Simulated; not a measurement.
**C2F4 (tetrafluoroethylene) at RPA@PBE0/6-31G(d) (spherical functions)**

What is the vertical singlet–triplet gap of C2F4 (tetrafluoroethylene) at RPA@PBE0/6-31G* (spherical functions)? 

Program for the calculation: unnamed code.

41 further runs of the same task are left out: 41 set aside as unsound or not needed.

**What is known from experiment.**

Tetrafluoroethylene, C₂F₄: measured energies and geometry of the free molecule

These values for gaseous C₂F₄ come from reference works. Dissociative photoionization gives 0 K onsets of 13.717 ± 0.007 eV for CF₃⁺ + CF, 13.740 ± 0.01 eV for CF⁺ + CF₃ and 14.16 ± 0.04 eV for CF₂⁺ + CF₂ [1]. The first two channels differ only in which fragment carries the charge, so their separation of 0.023 eV is the difference between the ionization energies of CF and CF₃. The 0 K onset for CF⁺ + CF₂ + F is 17.39 ± 0.06 eV [1]. It lies 3.65 eV above that for CF⁺ + CF₃, which corresponds to the energy needed to remove F from CF₃. Loss of F from excited states, giving C₂F₃⁺, sets in at 15.88 ± 0.03 eV [1]; this onset is better taken as an upper limit to the ground-state reaction energy than as that energy itself.

The first ionization potential is 10.12 eV [2], close to the well-known adiabatic value. A vertical energy calculated at the neutral geometry lies higher, because the C=C bond lengthens on ionization.

The C–F bond length from gas electron diffraction is 1.319 Å [5]. The F–C–F angle is given as 112.4° [4] and as 114° [3]; the latter is an older, rounded value, and the former is preferred.

The compiled formation enthalpies are doubtful. They are −155.5 kcal/mol at 298.15 K and −154.68 kcal/mol at 0 K [7], and −650.6 kJ/mol [6], which is the 298.15 K value in other units and not independent support. All are old and not negative enough: the usual room-temperature value is now about −675 kJ/mol.

Sources

[1] a printed reference work, on dissociative photoionization thermochemistry of fluorinated ethenes
[2] a printed reference work, on ionization potentials of molecular species
[3] a printed reference work, on bond angles and electron pair repulsion in molecules
[4] a printed reference work, on molecular geometry and bond angles from electron pair domains
[5] a printed reference work, on gas-phase molecular structures of organic and organometallic molecules
[6] a printed reference work, on thermochemistry of gases and solids in plasma processing
[7] a printed reference work, on thermochemical properties of small carbon compounds

The runs below aren't set against these values.

## Step 1: The structure to begin with

The species is C2F4 (6 atoms), meant as a singlet with charge 0. SMILES: `FC(F)=C(F)F`. The coordinates come from a PBE0-D4/def2-TZVP relaxation.

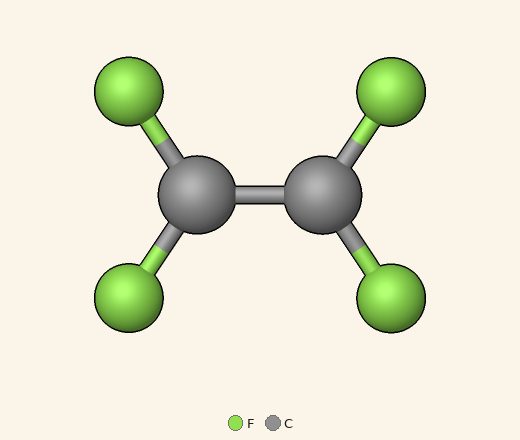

Viewed from a chosen angle; fluorine green, carbon grey.

## Step 2: The energy at RPA@PBE0/6-31G(d) (spherical functions)

The input, molecule.yaml:

```yaml
crystal:
  periodic: [false, false, false]
  atoms:
    - symbol: F
      position_ang: [1.169200, -1.134500, -0.708000]
    - symbol: C
      position_ang: [0.202500, -0.640200, 0.025700]
    - symbol: F
      position_ang: [-0.337500, -1.520600, 0.832300]
    - symbol: C
      position_ang: [-0.188400, 0.618800, -0.041100]
    - symbol: F
      position_ang: [0.351500, 1.499300, -0.847600]
    - symbol: F
      position_ang: [-1.155200, 1.113100, 0.692600]
basis:
  gaussian:
    orbitals: 6-31G_st_-spherical.json
hamiltonian:
  xc: pbe0
correlation:
  method: rpa
  frozen_orbitals: {C: 1, F: 1}
accuracy: high
```

The basis set 6-31G* is read from a file made from the Basis Set Exchange's data (not shown).

Run with:

```console
$ dft run molecule.yaml --threads 1 --pin off --max-ram 3480MiB --events-out events.jsonl --progress --plain --runs-dir runs
```

What it wrote:

```text
Warning: RAYON_NUM_THREADS=1 ignored (pool sized by the plan → 1); use --threads N
Functional definition: PBE0
  name "PBE0"
  parameter a = 0.25
  parameter kappa = 0.804
  parameter beta = 0.06672455060314922
  exchange = (1 - a)*pbe_x(kappa = kappa, mu = beta*pi^2/3) + a*exact_x
  correlation = pbe_c(beta = beta)
1875 factors; integrals over basis functions are off by at most 3.1e-9 eV
mean field evaluation 1: about -12925.1490 eV, gradient 2.9e1 eV
mean field evaluation 2: about -12925.3739 eV, gradient 3.0e1 eV
mean field evaluation 4: about -12926.5113 eV, gradient 5.0e0 eV
mean field evaluation 8: about -12926.5595 eV, gradient 1.1e-2 eV
mean field evaluation 16: about -12926.5595 eV, gradient 3.8e-6 eV
mean field -12926.55951960 eV, -475.0423004084 hartree, gradient 8.2e-8 eV, S^2 0.000000; 0 other end points of the search recorded, 0 dependent functions left out
6 core orbitals not correlated: weight in the atoms' cores, before any rotation towards them, 1.000 or more for the frozen orbitals, at most 0.000 for the correlated occupied ones
reference -12881.31541360 eV, -473.3796101804 hartree; 18, 18 occupied and 60, 60 virtual orbitals, 1875 factors
Total energy: -12914.46334816 eV, -474.5977743073 hartree
```

It took 11 s on 1 thread of Arm Neoverse V1, shared host; peak memory 0.28 GiB.

## Step 3: The triplet

The input, in.yaml:

```yaml
crystal:
  periodic: [false, false, false]
  atoms:
    - symbol: F
      position_ang: [1.169200, -1.134500, -0.708000]
    - symbol: C
      position_ang: [0.202500, -0.640200, 0.025700]
    - symbol: F
      position_ang: [-0.337500, -1.520600, 0.832300]
    - symbol: C
      position_ang: [-0.188400, 0.618800, -0.041100]
    - symbol: F
      position_ang: [0.351500, 1.499300, -0.847600]
    - symbol: F
      position_ang: [-1.155200, 1.113100, 0.692600]
basis:
  gaussian: {orbitals: 6-31G_st_-spherical.json}
magnetization: {spin_polarized: true, initial_magnetization: 2}
hamiltonian: {xc: pbe0}
correlation: {method: rpa, frozen_orbitals: {C: 1, F: 1}}
accuracy: high
```

The basis set 6-31G* is read from a file made from the Basis Set Exchange's data (not shown).

Run with:

```console
$ dft run in.yaml --threads 1 --pin off --max-ram 3480MiB --events-out events.jsonl --progress --plain --runs-dir runs
```

What it wrote, shortened:

```text
Warning: RAYON_NUM_THREADS=1 ignored (pool sized by the plan → 1); use --threads N
[... 2 set-up lines as earlier in the session ...]
[...]
1875 factors; integrals over basis functions are off by at most 3.1e-9 eV
[...]
mean field -12921.82177895 eV, -474.8681916508 hartree, gradient 4.6e-8 eV, S^2 2.006356; 0 other end points of the search recorded, 0 dependent functions left out
6 core orbitals not correlated: weight in the atoms' cores, before any rotation towards them, 1.000 or more for the frozen orbitals, at most 0.000 for the correlated occupied ones
reference -12877.09884124 eV, -473.2246540043 hartree; 19, 17 occupied and 59, 61 virtual orbitals, 1875 factors
Total energy: -12909.48342109 eV, -474.4147653629 hartree
```

Run time: 18 s. Hardware: 1 thread of Arm Neoverse V1, shared host; peak memory 0.39 GiB.

## Step 4: What came out

At RPA@PBE0/6-31G* (spherical functions), 6 core orbitals frozen:

| quantity | value |
| --- | --- |
| singlet: total energy | -474.59777 Eh |
| singlet: RPA correlation energy (valence) | -1218.2 mEh |
| triplet: total energy | -474.41477 Eh |
| triplet: RPA correlation energy (valence) | -1190.1 mEh |
| triplet: ⟨S²⟩ of the reference determinant | 2.006 |
| vertical energy of the triplet above the singlet | 4.980 eV |

What this shows: At this shape the triplet lies 4.98 eV (115 kcal/mol) above the singlet.
